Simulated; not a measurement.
# OF2 (oxygen difluoride) at 3 levels

We compute a comparison of 3 runs (B3LYP/STO-3G, PBE/STO-3G, r2SCAN/STO-3G) of OF2 (oxygen difluoride). 

The calculation is run with an electronic-structure code.

43 further runs of the same task are left out: 6 that didn't finish, 37 set aside as unsound or not needed.

**Experimental background.**

Oxygen difluoride, F₂O: measured properties of the free molecule

Oxygen difluoride is a bent molecule of C₂ᵥ symmetry, in which two equal single bonds join the fluorine atoms to a central oxygen that keeps two lone pairs. All values here are for the gas and come from reference works.

Microwave spectroscopy gives an equilibrium O–F distance of 1.4053 Å and an equilibrium F–O–F angle of 103.07° [6]. Another compilation lists 1.42 Å [5], an older value that is too long by about 0.015 Å. The angle hardly changes between compilations: 103.1° for the effective r₀ structure [4] and 103.2° [5].

Because the two fluorine atoms lie close to the axis of least inertia, the molecule is a near-prolate asymmetric top. Its rotational constants in the ground vibrational level are A₀ = 1.961 cm⁻¹, B₀ = 0.363 cm⁻¹ and C₀ = 0.306 cm⁻¹ [4].

Although the bonds are polar, the total dipole moment is small, listed as 0.297 D [7] and 0.30 D [8]. A further entry of 0.2 D [5] is old and coarse, and is too low.

The bonds are weak, and the molecule lies slightly above its elements in enthalpy. The formation enthalpy of the ideal gas at 0 K is 6.40 ± 0.38 kcal/mol [3]. The standard enthalpy of formation is given as 24.7 kJ/mol [1], or about 5.9 kcal/mol; an older compiled value at 298.15 K is 5.5 kcal/mol [2], which is somewhat low. The step from 6.40 to 5.9 kcal/mol is about what the heat contents of the molecule and its elements require between 0 K and room temperature. Zero-point energy matters here: it raises the 0 K formation enthalpy by roughly 0.7 kcal/mol over the static reaction energy, which is more than the quoted uncertainty.

Sources

[1] a printed reference work, on thermochemical data of elements and inorganic compounds
[2] a printed reference work, on heats and free energies of formation, inorganic compounds
[3] a printed reference work, on enthalpies of formation of small gas molecules
[4] a printed reference work, on rotational constants and geometry of small molecules
[5] a printed reference work, on dipole moments and bond data of small molecules
[6] a printed reference work, on gas-phase molecular structures of inorganic molecules
[7] a printed reference work, on dielectric and surface properties of inorganic substances
[8] a printed reference work, on bond lengths and dipole moments of small molecules

This is context; the session makes no direct comparison.

## Step 1: Starting point

OF2: 3 atoms, total charge 0, spin state singlet. SMILES: `FOF`. The O2–F1 distance was set to 2.761 Å, away from the relaxed value. At this shape a bond of the SMILES string is far longer than usual.

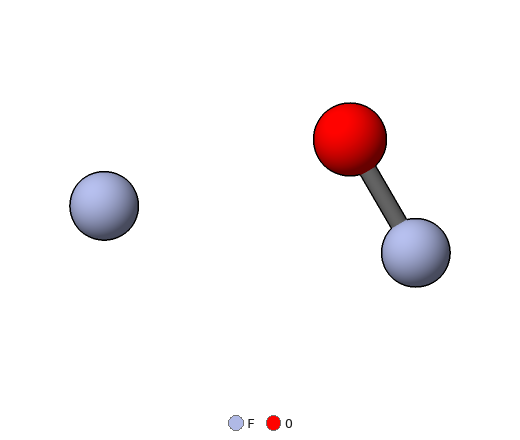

Viewed from a chosen angle; fluorine light blue, oxygen red.

## Step 2: The energy at B3LYP/STO-3G (run 1)

Input file run.yaml:

```yaml
crystal:
  periodic: [false, false, false]
  atoms:
    - {symbol: F, position_ang: [1.906083, -1.243852, 0.914510]}
    - {symbol: O, position_ang: [0.000520, 0.563910, 0.062040]}
    - {symbol: F, position_ang: [-0.953810, -0.223960, -0.550310]}
basis:
  gaussian: {orbitals: STO-3G}
accuracy: high
hamiltonian: {xc: {name: B3LYP}}
```

Command:

```sh
dft run run.yaml --threads 1 --pin off --max-ram 3480MiB --events-out events.jsonl --progress --plain --runs-dir runs
```

Output:

```text
Warning: RAYON_NUM_THREADS=1 ignored (pool sized by the plan → 1); use --threads N
Functional definition: B3LYP
  name "B3LYP"
  parameter a0 = 0.2
  parameter ax = 0.72
  parameter ac = 0.81
  exchange = (1 - a0 - ax)*slater_x + ax*b88_x + a0*exact_x
  correlation = (1 - ac)*vwn_rpa_c + ac*lyp_c
230 factors; integrals over basis functions are off by at most 4.5e-8 eV
mean field evaluation 1: about -7349.8085 eV, gradient 1.9e1 eV
mean field evaluation 2: about -7204.0745 eV, gradient 1.8e0 eV
mean field evaluation 4: about -7343.8034 eV, gradient 4.1e1 eV
mean field evaluation 8: about -7363.7518 eV, gradient 1.7e-1 eV
mean field evaluation 16: about -7362.5557 eV, gradient 1.5e1 eV
mean field evaluation 32: about -7363.4847 eV, gradient 8.0e0 eV
mean field -7363.74712638 eV, -270.6127155673 hartree, gradient 2.9e-8 eV, S^2 0.000000; 3 other end points of the search recorded, 0 dependent functions left out
reference -7363.74714044 eV, -270.6127160842 hartree; 13, 13 occupied and 2, 2 virtual orbitals, 230 factors
Total energy: -7363.74714044 eV, -270.6127160842 hartree
```

Run time: 0.49 s. Hardware: 1 thread of Intel Xeon 6975P-C (Granite Rapids), shared host.

## Step 3: A single-point energy at PBE/STO-3G (run 2)

Input file run.yaml:

```yaml
basis:
  gaussian:
    orbitals: STO-3G
crystal:
  periodic: [false, false, false]
  atoms:
    - {symbol: F, position_ang: [1.906083, -1.243852, 0.914510]}
    - {symbol: O, position_ang: [0.000520, 0.563910, 0.062040]}
    - {symbol: F, position_ang: [-0.953810, -0.223960, -0.550310]}
hamiltonian:
  xc: pbe
accuracy: high
```

Command:

```sh
dft run run.yaml --threads 1 --pin off --max-ram 3480MiB --events-out events.jsonl --progress --plain --runs-dir runs
```

Output:

```text
Warning: RAYON_NUM_THREADS=1 ignored (pool sized by the plan → 1); use --threads N
Functional definition: PBE
  name "PBE"
  parameter kappa = 0.804
  parameter beta = 0.06672455060314922
  exchange = pbe_x(kappa = kappa, mu = beta*pi^2/3)
  correlation = pbe_c(beta = beta)
230 factors; integrals over basis functions are off by at most 4.5e-8 eV
mean field evaluation 1: about -7341.7524 eV, gradient 3.4e1 eV
mean field evaluation 2: about -7196.2275 eV, gradient 1.8e0 eV
mean field evaluation 4: about -7336.7006 eV, gradient 4.2e1 eV
mean field evaluation 8: about -7358.2284 eV, gradient 2.2e-1 eV
mean field evaluation 16: about -7339.6089 eV, gradient 1.1e1 eV
mean field evaluation 32: about -7357.8851 eV, gradient 8.5e-1 eV
mean field evaluation 64: about -7358.1186 eV, gradient 1.9e0 eV
mean field -7358.19735961 eV, -270.4087654005 hartree, gradient 2.9e-8 eV, S^2 0.000000; 4 other end points of the search recorded, 0 dependent functions left out
reference -7358.19736023 eV, -270.4087654231 hartree; 13, 13 occupied and 2, 2 virtual orbitals, 230 factors
Total energy: -7358.19736023 eV, -270.4087654231 hartree
```

It took 0.59 s on 1 thread of Intel Xeon 6975P-C (Granite Rapids), shared host.

## Step 4: A single-point energy at r2SCAN/STO-3G (run 3)

Input file in.yaml:

```yaml
crystal:
  periodic: [false, false, false]
  atoms:
    - {symbol: F, position_ang: [1.906083, -1.243852, 0.914510]}
    - {symbol: O, position_ang: [0.000520, 0.563910, 0.062040]}
    - {symbol: F, position_ang: [-0.953810, -0.223960, -0.550310]}
basis:
  gaussian:
    orbitals: STO-3G
total_charge: 0
hamiltonian:
  xc: r2scan
accuracy: high
```

Command:

```sh
dft run in.yaml --threads 1 --pin off --max-ram 3480MiB --events-out events.jsonl --progress --plain --runs-dir runs
```

Output:

```text
Warning: RAYON_NUM_THREADS=1 ignored (pool sized by the plan → 1); use --threads N
Functional definition: r2SCAN
  name "r2SCAN"
  parameter k0 = 0.174
  parameter k1 = 0.065
  parameter a1 = 4.9479
  exchange = r2scan_x(k0 = k0, k1 = k1, a1 = a1)
  correlation = r2scan_c
230 factors; integrals over basis functions are off by at most 4.5e-8 eV
mean field evaluation 1: about -7347.8974 eV, gradient 2.7e1 eV
mean field evaluation 2: about -7202.1924 eV, gradient 1.6e0 eV
mean field evaluation 4: about -7342.4803 eV, gradient 4.1e1 eV
mean field evaluation 8: about -7363.0787 eV, gradient 1.1e-1 eV
mean field evaluation 16: about -7345.4842 eV, gradient 1.4e1 eV
mean field evaluation 32: about -7362.7279 eV, gradient 1.2e0 eV
mean field evaluation 64: about -7362.9950 eV, gradient 1.7e0 eV
mean field -7363.02316461 eV, -270.5861104630 hartree, gradient 1.8e-8 eV, S^2 0.000000; 4 other end points of the search recorded, 0 dependent functions left out
reference -7363.02316469 eV, -270.5861104662 hartree; 13, 13 occupied and 2, 2 virtual orbitals, 230 factors
Total energy: -7363.02316469 eV, -270.5861104662 hartree
```

Wall time 1.9 s (1 thread of Intel Xeon 6975P-C (Granite Rapids), shared host).

## Step 5: Overview of the runs

```
run          level  energy (Eh)  wall time
  1   B3LYP/STO-3G  -270.612716     0.49 s
  2     PBE/STO-3G  -270.408765     0.59 s
  3  r2SCAN/STO-3G  -270.586110      1.9 s
```

## Step 6: Outcome

```
           quantity          value
run 3: total energy  -270.58611 Eh
```

In words: Totals of different functionals can't be ranked against each other. In runs 1, 2, 3 the basis is minimal, so the values are rough. In runs 1, 2, 3 a closed-shell determinant meets a far-stretched bond, which it describes badly. All runs together took 2.9 s, the longest 1.9 s.
